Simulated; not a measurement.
**HS (SMILES [SH]): levels of theory compared**

Wanted: a comparison of 6 runs (UHF/STO-3G, U-wB97M-V/def2-TZVPPD, UB2PLYP/def2-TZVPPD, UHSE06/def2-TZVPPD, UPBE/def2-TZVPPD, UCCSD(T)/def2-TZVPPD) of HS. 

The calculation is run with an electronic-structure code.

27 further runs of the same task are left out: 1 that didn't finish, 26 set aside as unsound or not needed.

**What is known from experiment.**

HS is a diatomic radical with a single S–H σ bond and an unpaired electron in a π orbital that is essentially a sulfur 3p lone-pair orbital. All values here are taken from reference works.

The ground-state bond length is 1.341 Å [9], in line with the usual equilibrium distance. The harmonic frequency of the same state is 2697.0 cm⁻¹ [9]; this is an older value, and later measurements run from about the same figure to some 15 cm⁻¹ above it. The bond dissociation energy D₀ is given as 3.53 eV [8], which is low against the usual value of about 3.6 eV. As a D₀, it is smaller than the well depth of a calculated potential curve by the zero-point energy, about 0.17 eV.

The bond is only weakly polar, with a dipole moment of 0.758 D [7].

Removing an electron from the π shell takes 10.4219 ± 0.0004 eV [4]. Adding one fills that shell and gives closed-shell HS⁻; the electron affinity is listed as 2.319 ± 0.01 eV [5] and as 2.314 eV [6], a difference that lies within the uncertainty of the first.

For the gas-phase enthalpy of formation, the values are 143.0 ± 0.8 kJ/mol at 298 K [3], 138.5 ± 8 kJ/mol at 298 K [2] and 145 ± 20 kJ/mol [1]. They span 6.5 kJ/mol and agree within their uncertainties, the first being much the most tightly bounded.

Sources

[1] a printed reference work, on thermochemical and electrochemical data tables
[2] a printed reference work, on heats of formation of free radicals
[3] a printed reference work, on enthalpies of formation of free radicals
[4] a printed reference work, on ionisation energies of gas-phase atoms and small molecules
[5] a printed reference work, on electron affinities from negative-ion charge transfer reactions
[6] a printed reference work, on electron affinities and ionization of atoms and molecules
[7] a printed reference work, on electric dipole moments of small molecules
[8] a printed reference work, on spectroscopic constants of diatomic molecules
[9] a printed reference work, on ab initio calculations of small molecule properties

This is context; the session makes no direct comparison.

### Step 1. The structure to begin with

HS: 2 atoms, total charge 0, spin state doublet. SMILES: `[SH]`. The S1–H2 distance was set to 2.422 Å, away from the relaxed value.

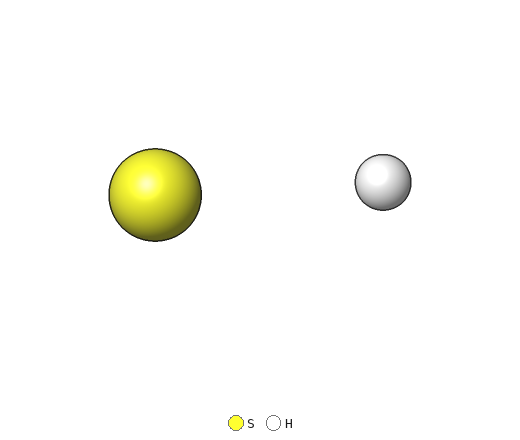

The structure, seen from a chosen angle (sulfur yellow, hydrogen white).

### Step 2. The energy at UHF/STO-3G (run 1)

The input, in.yaml:

```yaml
crystal:
  periodic: [false, false, false]
  atoms:
    - symbol: S
      position_ang: [1.493893, -0.488318, 0.768215]
    - symbol: H
      position_ang: [-0.574560, 0.187810, -0.295460]
basis:
  gaussian:
    orbitals: STO-3G
total_charge: 0
magnetization:
  spin_polarized: true
  initial_magnetization: 1
hamiltonian:
  xc: hf
accuracy: high
output:
  orbitals: {seedname: orbitals}
```

Launch:

```
dft run in.yaml --threads 1 --pin off --max-ram 3480MiB --events-out events.jsonl --progress --plain --runs-dir runs
```

Log:

```text
Warning: RAYON_NUM_THREADS=1 ignored (pool sized by the plan → 1); use --threads N
Functional definition: HF
  name "HF"
  exchange = exact_x
  correlation = 0
142 factors; integrals over basis functions are off by at most 2.7e-8 eV
mean field evaluation 1: about -10706.5154 eV, gradient 6.6e0 eV
mean field evaluation 2: about -10706.5115 eV, gradient 6.6e0 eV
mean field evaluation 4: about -10707.8617 eV, gradient 4.8e0 eV
mean field evaluation 8: about -10707.8615 eV, gradient 4.8e0 eV
mean field evaluation 16: about -10710.4574 eV, gradient 6.1e-9 eV
mean field evaluation 32: about -10710.1495 eV, gradient 1.3e0 eV
mean field evaluation 64: about -10710.1818 eV, gradient 3.0e-2 eV
mean field evaluation 96: about -10707.0147 eV, gradient 6.5e-4 eV
mean field -10710.45739631 eV, -393.6020495057 hartree, gradient 2.8e-8 eV, S^2 1.674573; 7 other end points of the search recorded, 0 dependent functions left out
reference -10710.45739631 eV, -393.6020495057 hartree; 9, 8 occupied and 1, 2 virtual orbitals, 142 factors
Total energy: -10710.45739631 eV, -393.6020495057 hartree
```

It took 0.1 s on 1 thread of Arm Neoverse V1, shared host.

### Step 3. A single-point energy at U-wB97M-V/def2-TZVPPD (run 2)

The input, input.yaml:

```yaml
crystal:
  periodic: [false, false, false]
  atoms:
    - {symbol: S, position_ang: [1.493893, -0.488318, 0.768215]}
    - {symbol: H, position_ang: [-0.574560, 0.187810, -0.295460]}
basis:
  gaussian: {orbitals: def2-TZVPPD.json}
magnetization: {spin_polarized: true, initial_magnetization: 1}
hamiltonian: {xc: {name: wB97M-V}}
accuracy: high
output: {orbitals: {seedname: orbitals}}
```

The basis set def2-TZVPPD is read from a file made from the Basis Set Exchange's data (not shown).

Launch:

```
dft run input.yaml --threads 1 --pin off --max-ram 3480MiB --events-out events.jsonl --progress --plain --runs-dir runs
```

Log, shortened:

```text
Warning: RAYON_NUM_THREADS=1 ignored (pool sized by the plan → 1); use --threads N
Functional definition: wB97M-V
  name "wB97M-V"
[...]
  gx(w, u) = 1 - cx + cx01*u + cx10*w
  gss(w, u) = css00 + css04*u^4 + css10*w + css20*w^2 + css43*w^4*u^3
  gos(w, u) = cos00 + cos10*w + (cos20 + cos21*u)*w^2 + (cos60 + cos61*u)*w^6
[...]
      + integral(e_c_pw_mod_opposite_spin*gos(b97_w_opposite, b97_u_opposite)) + vv10(b, c)
811 factors; integrals over basis functions are off by at most 3.6e-9 eV
239 factors; integrals over basis functions are off by at most 1.2e-9 eV
[...]
mean field -10846.54183657 eV, -398.6030604440 hartree, gradient 2.5e-8 eV, S^2 1.366938; 2 other end points of the search recorded, 0 dependent functions left out
reference -10846.54184156 eV, -398.6030606271 hartree; 9, 8 occupied and 59, 60 virtual orbitals, 811 factors
Total energy: -10846.54184156 eV, -398.6030606271 hartree
```

It took 33 s on 1 thread of Arm Neoverse V1, shared host; peak memory 0.35 GiB.

Run 3 isn't shown in full; the table further down has it.

### Step 4. A single-point energy at UHSE06/def2-TZVPPD (run 4)

The input, run.yaml:

```yaml
crystal:
  periodic: [false, false, false]
  atoms:
    - {symbol: S, position_ang: [1.493893, -0.488318, 0.768215]}
    - {symbol: H, position_ang: [-0.574560, 0.187810, -0.295460]}
basis:
  gaussian:
    orbitals: def2-TZVPPD.json
magnetization:
  spin_polarized: true
  initial_magnetization: 1
hamiltonian:
  xc: {name: HSE06}
accuracy: high
output: {orbitals: {seedname: orbitals}}
```

The basis set def2-TZVPPD is read from a file made from the Basis Set Exchange's data (not shown).

Launch:

```
dft run run.yaml --threads 1 --pin off --max-ram 3480MiB --events-out events.jsonl --progress --plain --runs-dir runs
```

Log:

```text
Warning: RAYON_NUM_THREADS=1 ignored (pool sized by the plan → 1); use --threads N
Functional definition: HSE06
  name "HSE06"
  parameter a = 0.25
  parameter omega = 0.11/bohr
  exchange = pbe_x - a*pbe_x_sr(omega) + a*exact_x_sr(omega)
  correlation = pbe_c
811 factors; integrals over basis functions are off by at most 3.6e-9 eV
81 factors; integrals over basis functions are off by at most 2.1e-9 eV
mean field evaluation 1: about -10842.1002 eV, gradient 9.2e0 eV
mean field evaluation 2: about -10837.4184 eV, gradient 2.2e1 eV
mean field evaluation 4: about -10843.0074 eV, gradient 1.1e0 eV
mean field evaluation 8: about -10842.9140 eV, gradient 1.8e-1 eV
mean field evaluation 16: about -10843.3506 eV, gradient 8.7e-6 eV
mean field evaluation 32: about -10843.3506 eV, gradient 4.4e-5 eV
mean field -10843.35056978 eV, -398.4857835524 hartree, gradient 7.0e-8 eV, S^2 1.388712; 4 other end points of the search recorded, 0 dependent functions left out
reference -10843.35057431 eV, -398.4857837189 hartree; 9, 8 occupied and 59, 60 virtual orbitals, 811 factors
Total energy: -10843.35057431 eV, -398.4857837189 hartree
```

Run time: 7.2 s. Hardware: 1 thread of Arm Neoverse V1, shared host; peak memory 0.15 GiB.

Run 5 isn't shown in full; the table further down has it.

### Step 5. The energy at UCCSD(T)/def2-TZVPPD (run 6)

The input, job.yaml:

```yaml
crystal:
  periodic: [false, false, false]
  atoms:
    - {symbol: S, position_ang: [1.493893, -0.488318, 0.768215]}
    - {symbol: H, position_ang: [-0.574560, 0.187810, -0.295460]}
basis:
  gaussian: {orbitals: def2-TZVPPD.json}
magnetization: {spin_polarized: true, initial_magnetization: 1}
correlation: {method: ccsd_t, frozen_orbitals: {H: 0, S: 5}}
accuracy: high
scf: {omitted_lower_state_checks: [cluster_reference, increment]}
```

The basis set def2-TZVPPD is read from a file made from the Basis Set Exchange's data (not shown).

Launch:

```
dft run job.yaml --threads 1 --pin off --max-ram 3480MiB --events-out events.jsonl --progress --plain --runs-dir runs
```

Log:

```text
Warning: RAYON_NUM_THREADS=1 ignored (pool sized by the plan → 1); use --threads N
[... 17 lines left out ...]
5 core orbitals not correlated: weight in the atoms' cores, before any rotation towards them, 1.000 or more for the frozen orbitals, at most 0.000 for the correlated occupied ones
[... 40 lines left out ...]
Total energy: -10834.63310165 eV, -398.1654225077 hartree
Checks for a lower state left out: cluster_reference, increment
```

It took 6 s on 1 thread of Arm Neoverse V1, shared host; peak memory 0.32 GiB.

### Step 6. All runs side by side

```
run                  level  frozen core orbitals  energy (Eh)  HOMO energy (eV)  LUMO energy (eV)   ⟨S²⟩  wall time
  1             UHF/STO-3G                     –  -393.602050             -5.74              6.84  1.675      0.1 s
  2  U-wB97M-V/def2-TZVPPD                     –  -398.603061             -9.58             -2.37  1.367       33 s
  3    UB2PLYP/def2-TZVPPD                     5  -398.506463             -8.46             -2.79  1.500      7.8 s
  4     UHSE06/def2-TZVPPD                     –  -398.485784             -6.91             -4.69  1.389      7.2 s
  5       UPBE/def2-TZVPPD                     –  -398.462790             -6.04             -5.56  1.195      4.8 s
  6   UCCSD(T)/def2-TZVPPD                     5  -398.165423                 –                 –  1.630        6 s
```

### Step 7. Summary of results

```
                                          quantity          value
                               run 6: total energy  -398.16542 Eh
run 6: correlation energy (5 core orbitals frozen)     -158.8 mEh
                             run 6: (T) correction      -7.45 mEh
          run 6: ⟨S²⟩ of the reference determinant          1.630
                              run 6: T1 diagnostic          0.047
```

**Reading.** Totals of different functionals can't be ranked against each other. In run 1 the basis is minimal, so the values are rough. Spin contamination of the reference: run 1 ⟨S²⟩ = 1.67, run 6 ⟨S²⟩ = 1.63, run 3 ⟨S²⟩ = 1.50, run 4 ⟨S²⟩ = 1.39, run 2 ⟨S²⟩ = 1.37, run 5 ⟨S²⟩ = 1.19. Where it is this large, the reference is a mixture of spin states, and values that rest on it are in doubt. All runs together took 59 s, the longest 33 s.
